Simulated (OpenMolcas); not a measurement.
# HS (SMILES [SH]), step by step

Aim: a series of 9 runs (ROHF/3-21G, CASSCF(7,5)/3-21G, CASPT2(7,5)/3-21G, CASPT2[IPEA 0](7,5)/3-21G, SC-NEVPT2(7,5)/3-21G, PC-NEVPT2(7,5)/3-21G, MC-PDFT[tPBE](7,5)/3-21G, MRCI(7,5)/3-21G, and more) of HS. 

The results are computed with OpenMolcas 26.06.

**Experimental background.**

HS is a diatomic radical with a single S–H σ bond and an unpaired electron in a π orbital that is essentially a sulfur 3p lone-pair orbital. All values here are taken from reference works.

The ground-state bond length is 1.341 Å [9], in line with the usual equilibrium distance. The harmonic frequency of the same state is 2697.0 cm⁻¹ [9]; this is an older value, and later measurements run from about the same figure to some 15 cm⁻¹ above it. The bond dissociation energy D₀ is given as 3.53 eV [8], which is low against the usual value of about 3.6 eV. As a D₀, it is smaller than the well depth of a calculated potential curve by the zero-point energy, about 0.17 eV.

The bond is only weakly polar, with a dipole moment of 0.758 D [7].

Removing an electron from the π shell takes 10.4219 ± 0.0004 eV [4]. Adding one fills that shell and gives closed-shell HS⁻; the electron affinity is listed as 2.319 ± 0.01 eV [5] and as 2.314 eV [6], a difference that lies within the uncertainty of the first.

For the gas-phase enthalpy of formation, the values are 143.0 ± 0.8 kJ/mol at 298 K [3], 138.5 ± 8 kJ/mol at 298 K [2] and 145 ± 20 kJ/mol [1]. They span 6.5 kJ/mol and agree within their uncertainties, the first being much the most tightly bounded.

Sources

[1] a printed reference work, on thermochemical and electrochemical data tables
[2] a printed reference work, on heats of formation of free radicals
[3] a printed reference work, on enthalpies of formation of free radicals
[4] a printed reference work, on ionisation energies of gas-phase atoms and small molecules
[5] a printed reference work, on electron affinities from negative-ion charge transfer reactions
[6] a printed reference work, on electron affinities and ionization of atoms and molecules
[7] a printed reference work, on electric dipole moments of small molecules
[8] a printed reference work, on spectroscopic constants of diatomic molecules
[9] a printed reference work, on ab initio calculations of small molecule properties

This is context; the session makes no direct comparison.

### Step 1. The system as given

HS: 2 atoms, total charge 0, spin state doublet. SMILES: `[SH]`. The S1–H2 distance was set to 1.682 Å, away from the relaxed value.

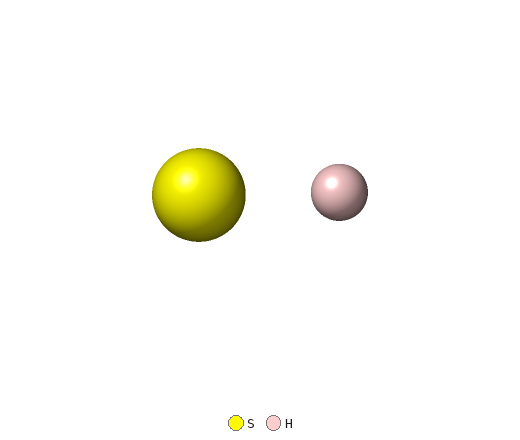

The structure, seen from a chosen angle (sulfur yellow, hydrogen pink).

### Step 2. A single-point energy at ROHF/3-21G (run 1)

File mol.xyz:

```xyz
2

S      0.861880    -0.281728     0.443211
H     -0.574560     0.187810    -0.295460
```

File step1.inp:

```
&GATEWAY
 BasLib
 $CurrDir
 Coord
 mol.xyz
 Basis
 3-21G
 Group
 NoSym

&SEWARD

&SCF
 UHF
 Spin
 2
 PrOrbitals
 1 1

&RASSCF
 FileOrb
 $Project.UnaOrb
 Spin
 2
 Nactel
 1 0 0
 Inactive
 8
 Ras2
 1
 OutOrbitals
 Canonical
 OrbListing
 Nothing
```

The basis set 3-21G is read from a file made from the Basis Set Exchange's data (not shown).

On the command line:

```sh
export MOLCAS_MEM=1860
pymolcas step1.inp > step1.log
```

The program printed, cut to the lines that bear on the results:

```text
--- Start Module: gateway ---
[...]
--- Stop Module: gateway /rc=_RC_ALL_IS_WELL_ ---
[...]
      Basis functions           15
[...]
--- Start Module: scf ---
[...]
       Convergence after  12 Iterations
[...]
::    Total SCF energy                               -396.0919511542
[...]
      Total spin, S                                     0.5320914351
[...]
--- Stop Module: scf /rc=_RC_ALL_IS_WELL_ ---
--- Start Module: rasscf ---
[...]
      Number of active orbitals                  1
[...]
      Spin quantum number                      0.5
[...]
      Active orbitals                            1
[...]
      Number of CSFs                             1
[...]
      Number of root(s) required                 1
[...]
      Convergence after  7 iterations
[...]
      printout of CI-coefficients larger than  0.05 for root  1
      energy=    -396.089992
      conf/sym  1     Coeff  Weight
             1  u   1.00000 1.00000
      Natural orbitals and occupation numbers for root  1
      sym 1:   1.000000
      ************************************************************************************************************************
      *                                                    Final results                                                     *
[...]
::    RASSCF root number  1 Total energy:   -396.08999249
[...]
      Total electronic charge=   17.000000
      Total            charge=   -0.000000
[...]
      Dipole Moment (debye):
      Origin of the operator (angstrom)=    0.8180   -0.2674    0.4206
                   X= -9.2073E-01               Y=  3.0096E-01               Z= -4.7347E-01           Total=  1.0782E+00
      Quadrupole Moment (debye*angstrom):
[...]
--- Stop Module: rasscf /rc=_RC_ALL_IS_WELL_ ---
[...]
```

Run time: 3.3 s. Hardware: 1 thread of Intel Xeon Platinum 8259CL at 2.50GHz (Skylake/Cascade Lake), shared host; peak memory 0.37 GiB.

### Step 3. The energy at CASSCF(7,5)/3-21G (run 2)

mol.xyz is that of step 2.

File step2.input:

```
>>> EXPORT MOLCAS_PRINT=2

&GATEWAY
 BasLib=$CurrDir
 Coord=mol.xyz
 Basis=3-21G
 Group=NoSym

&SEWARD

&RASSCF
 FileOrb=$CurrDir/step1.RasOrb
 Spin=2
 Nactel=7 0 0
 Inactive=5
 Ras2=5
 OrbListing=Nothing
 OrbAppear=Compact
```

The basis set 3-21G is read from a file made from the Basis Set Exchange's data (not shown).

On the command line:

```sh
export MOLCAS_MEM=1860
pymolcas step2.input > step2.log
```

The program printed, cut to the lines that bear on the results:

```text
--- Start Module: gateway ---
[...]
--- Stop Module: gateway /rc=_RC_ALL_IS_WELL_ ---
--- Start Module: seward ---
[...]
      Basis functions           15
--- Stop Module: seward /rc=_RC_ALL_IS_WELL_ ---
[...]
--- Start Module: rasscf ---
[...]
      Number of active orbitals                  5
[...]
      Spin quantum number                      0.5
[...]
      Active orbitals                            5
[...]
      Number of CSFs                            40
[...]
      Number of root(s) required                 1
[...]
      Convergence after  7 iterations
[...]
      printout of CI-coefficients larger than  0.05 for root  1
      energy=    -396.123289
      conf/sym  11111     Coeff  Weight
             1  222u0  -0.97715 0.95483
             8  2u2du  -0.05942 0.00353
            22  202u2  -0.19847 0.03939
      Natural orbitals and occupation numbers for root  1
      sym 1:   1.998661   1.916497   1.999591   1.000000   0.085251
      ************************************************************************************************************************
      *                                                    Final results                                                     *
[...]
::    RASSCF root number  1 Total energy:   -396.12328859
[...]
      Total electronic charge=   17.000000
      Total            charge=   -0.000000
[...]
      Dipole Moment (debye):
      Origin of the operator (angstrom)=    0.8180   -0.2674    0.4206
                   X= -7.1657E-01               Y=  2.3423E-01               Z= -3.6848E-01           Total=  8.3911E-01
      Quadrupole Moment (debye*angstrom):
[...]
--- Stop Module: rasscf /rc=_RC_ALL_IS_WELL_ ---
[...]
```

Wall time 2.5 s (1 thread of Intel Xeon Platinum 8259CL at 2.50GHz (Skylake/Cascade Lake), shared host); peak memory 0.37 GiB.

Runs 3 to 5 aren't shown in full; the table further down has their settings and results.

### Step 4. A single-point energy at PC-NEVPT2(7,5)/3-21G (run 6)

mol.xyz is that of step 3.

File step6.inp:

```
&gateway
baslib=$CurrDir
coord=mol.xyz
basis=3-21G
group=NoSym
&seward
&rasscf
fileorb=$CurrDir/step2.RasOrb
spin=2
nactel=7 0 0
inactive=5
ras2=5
orblisting=Nothing
orbappear=Compact
&caspt2
pc-nevpt2
frozen=5
```

The basis set 3-21G is read from a file made from the Basis Set Exchange's data (not shown).

On the command line:

```sh
export MOLCAS_MEM=1860
pymolcas step6.inp > step6.log
```

The program printed, cut to the lines that bear on the results:

```text
--- Start Module: gateway ---
[...]
--- Stop Module: gateway /rc=_RC_ALL_IS_WELL_ ---
[...]
      Basis functions           15
[...]
--- Start Module: rasscf ---
[...]
      Number of active orbitals                  5
[...]
      Spin quantum number                      0.5
[...]
      Active orbitals                            5
[...]
      Number of CSFs                            40
[...]
      Number of root(s) required                 1
[...]
      Convergence after  4 iterations
[...]
      printout of CI-coefficients larger than  0.05 for root  1
      energy=    -396.123289
      conf/sym  11111     Coeff  Weight
             1  222u0  -0.97715 0.95483
             8  2u2du  -0.05942 0.00353
            22  202u2  -0.19847 0.03939
      Natural orbitals and occupation numbers for root  1
      sym 1:   1.998661   1.916497   1.999591   1.000000   0.085251
      ************************************************************************************************************************
      *                                                    Final results                                                     *
[...]
::    RASSCF root number  1 Total energy:   -396.12328859
[...]
      Total electronic charge=   17.000000
      Total            charge=   -0.000000
[...]
      Dipole Moment (debye):
      Origin of the operator (angstrom)=    0.8180   -0.2674    0.4206
                   X= -7.1656E-01               Y=  2.3423E-01               Z= -3.6848E-01           Total=  8.3911E-01
      Quadrupole Moment (debye*angstrom):
[...]
--- Stop Module: rasscf /rc=_RC_ALL_IS_WELL_ ---
--- Start Module: caspt2 ---
[...]
 ###    WARNING: User changed nr of frozen orbitals.                         ###
 ###############################################################################
[...]
      E2 (Variational):          -0.0228964833
[...]
      E2 (Variational):          -0.0225862367
      Total energy:            -396.1458748266
[...]
      Reference weight:           0.99119
[...]
::    PC-NEVPT2 Root  1     Total energy:   -396.14618507
[...]
--- Stop Module: caspt2 /rc=_RC_ALL_IS_WELL_ ---
[...]
```

It took 2.7 s on 1 thread of Intel Xeon Platinum 8259CL at 2.50GHz (Skylake/Cascade Lake), shared host; peak memory 0.37 GiB.

Runs 7 to 8 aren't shown in full; the table further down has their settings and results.

### Step 5. The energy at MRACPF(7,5)/3-21G (run 9)

mol.xyz is that of step 4.

File step9.inp:

```
&GATEWAY
BASLIB=$CurrDir
COORD=mol.xyz
BASIS=3-21G
GROUP=NoSym
&SEWARD
&RASSCF
FILEORB=$CurrDir/step2.RasOrb
SPIN=2
NACTEL=7 0 0
INACTIVE=5
RAS2=5
ORBLISTING=Nothing
ORBAPPEAR=Compact
&MOTRA
LUMORB
FROZEN=5
&GUGA
ELECTRONS=7
SPIN=2
INACTIVE=0
ACTIVE=5
CIALL=1
&MRCI
ACPF
```

The basis set 3-21G is read from a file made from the Basis Set Exchange's data (not shown).

On the command line:

```sh
export MOLCAS_MEM=1860
pymolcas step9.inp > step9.log
```

The program printed, cut to the lines that bear on the results:

```text
--- Start Module: gateway ---
[...]
--- Stop Module: gateway /rc=_RC_ALL_IS_WELL_ ---
[...]
      Basis functions           15
[...]
      Number of active orbitals                  5
[...]
      Spin quantum number                      0.5
[...]
      Active orbitals                            5
[...]
      Number of CSFs                            40
[...]
      Number of root(s) required                 1
[...]
      Convergence after  4 iterations
[...]
      printout of CI-coefficients larger than  0.05 for root  1
      energy=    -396.123289
      conf/sym  11111     Coeff  Weight
             1  222u0  -0.97715 0.95483
             8  2u2du  -0.05942 0.00353
            22  202u2  -0.19847 0.03939
      Natural orbitals and occupation numbers for root  1
      sym 1:   1.998661   1.916497   1.999591   1.000000   0.085251
      ************************************************************************************************************************
      *                                                    Final results                                                     *
[...]
::    RASSCF root number  1 Total energy:   -396.12328859
[...]
      Dipole Moment (debye):
      Origin of the operator (angstrom)=    0.8180   -0.2674    0.4206
                   X= -7.1656E-01               Y=  2.3423E-01               Z= -3.6848E-01           Total=  8.3911E-01
      Quadrupole Moment (debye*angstrom):
[...]
      *** WARNING: Default frozen orbitals is overwritten by user input.
      *** Default values:   5
[...]
--- Start Module: guga ---
[...]
--- Stop Module: guga /rc=_RC_ALL_IS_WELL_ ---
--- Start Module: mrci ---
[...]
       USE THE DEFAULT ACPF G-VALUE GFAC=  0.28571428571428570
[...]
    MR ACPF CALCULATION.
[...]
            REFERENCE CI ENERGY:  -396.12328859
[...]
        ACPF CORRELATION ENERGY:    -0.03086018
                    ACPF ENERGY:  -396.15414877
[...]
      Total electronic charge=   17.000000
      Total            charge=   -0.000000
[...]
  ACPF State   1     Total energy:   -396.15414877
[...]
--- Stop Module: mrci /rc=_RC_ALL_IS_WELL_ ---
[...]
```

It took 2.7 s on 1 thread of Intel Xeon Platinum 8259CL at 2.50GHz (Skylake/Cascade Lake), shared host; peak memory 0.37 GiB.

### Step 6. Overview of the runs

```
run                      level   active rule  inactive  energy (Eh)  dipole moment (D) of the reference  wall time
  1                 ROHF/3-21G             –         –  -396.089992                                1.08      3.3 s
  2          CASSCF(7,5)/3-21G  full valence         5  -396.123289                                0.84      2.5 s
  3          CASPT2(7,5)/3-21G  full valence         5  -396.148640                                0.84      2.7 s
  4  CASPT2[IPEA 0](7,5)/3-21G  full valence         5  -396.149423                                0.84      2.3 s
  5       SC-NEVPT2(7,5)/3-21G  full valence         5  -396.145875                                0.84      2.4 s
  6       PC-NEVPT2(7,5)/3-21G  full valence         5  -396.146185                                0.84      2.7 s
  7   MC-PDFT[tPBE](7,5)/3-21G  full valence         5  -396.552609                                0.84        3 s
  8            MRCI(7,5)/3-21G  full valence         5  -396.153794                                0.84      2.7 s
  9          MRACPF(7,5)/3-21G  full valence         5  -396.154149                                0.84      2.7 s
```

### Step 7. Outcome

```
                                                quantity          value
                  run 9, MRACPF(7,5)/3-21G: total energy  -396.15415 Eh
run 9, MRACPF(7,5)/3-21G: dipole moment (CASSCF density)         0.84 D
```

In words: Below the ROHF energy at the same shape and in the same basis (3-21G): CASSCF(7,5) -33.3 mEh; CASPT2(7,5) -58.6 mEh; CASPT2[IPEA 0](7,5) -59.4 mEh; SC-NEVPT2(7,5) -55.9 mEh; PC-NEVPT2(7,5) -56.2 mEh; MRCI(7,5) -63.8 mEh. Active-space methods hold only the correlation inside their space unless a perturbation or CI step follows. All runs together took 24 s, the longest 3.3 s.
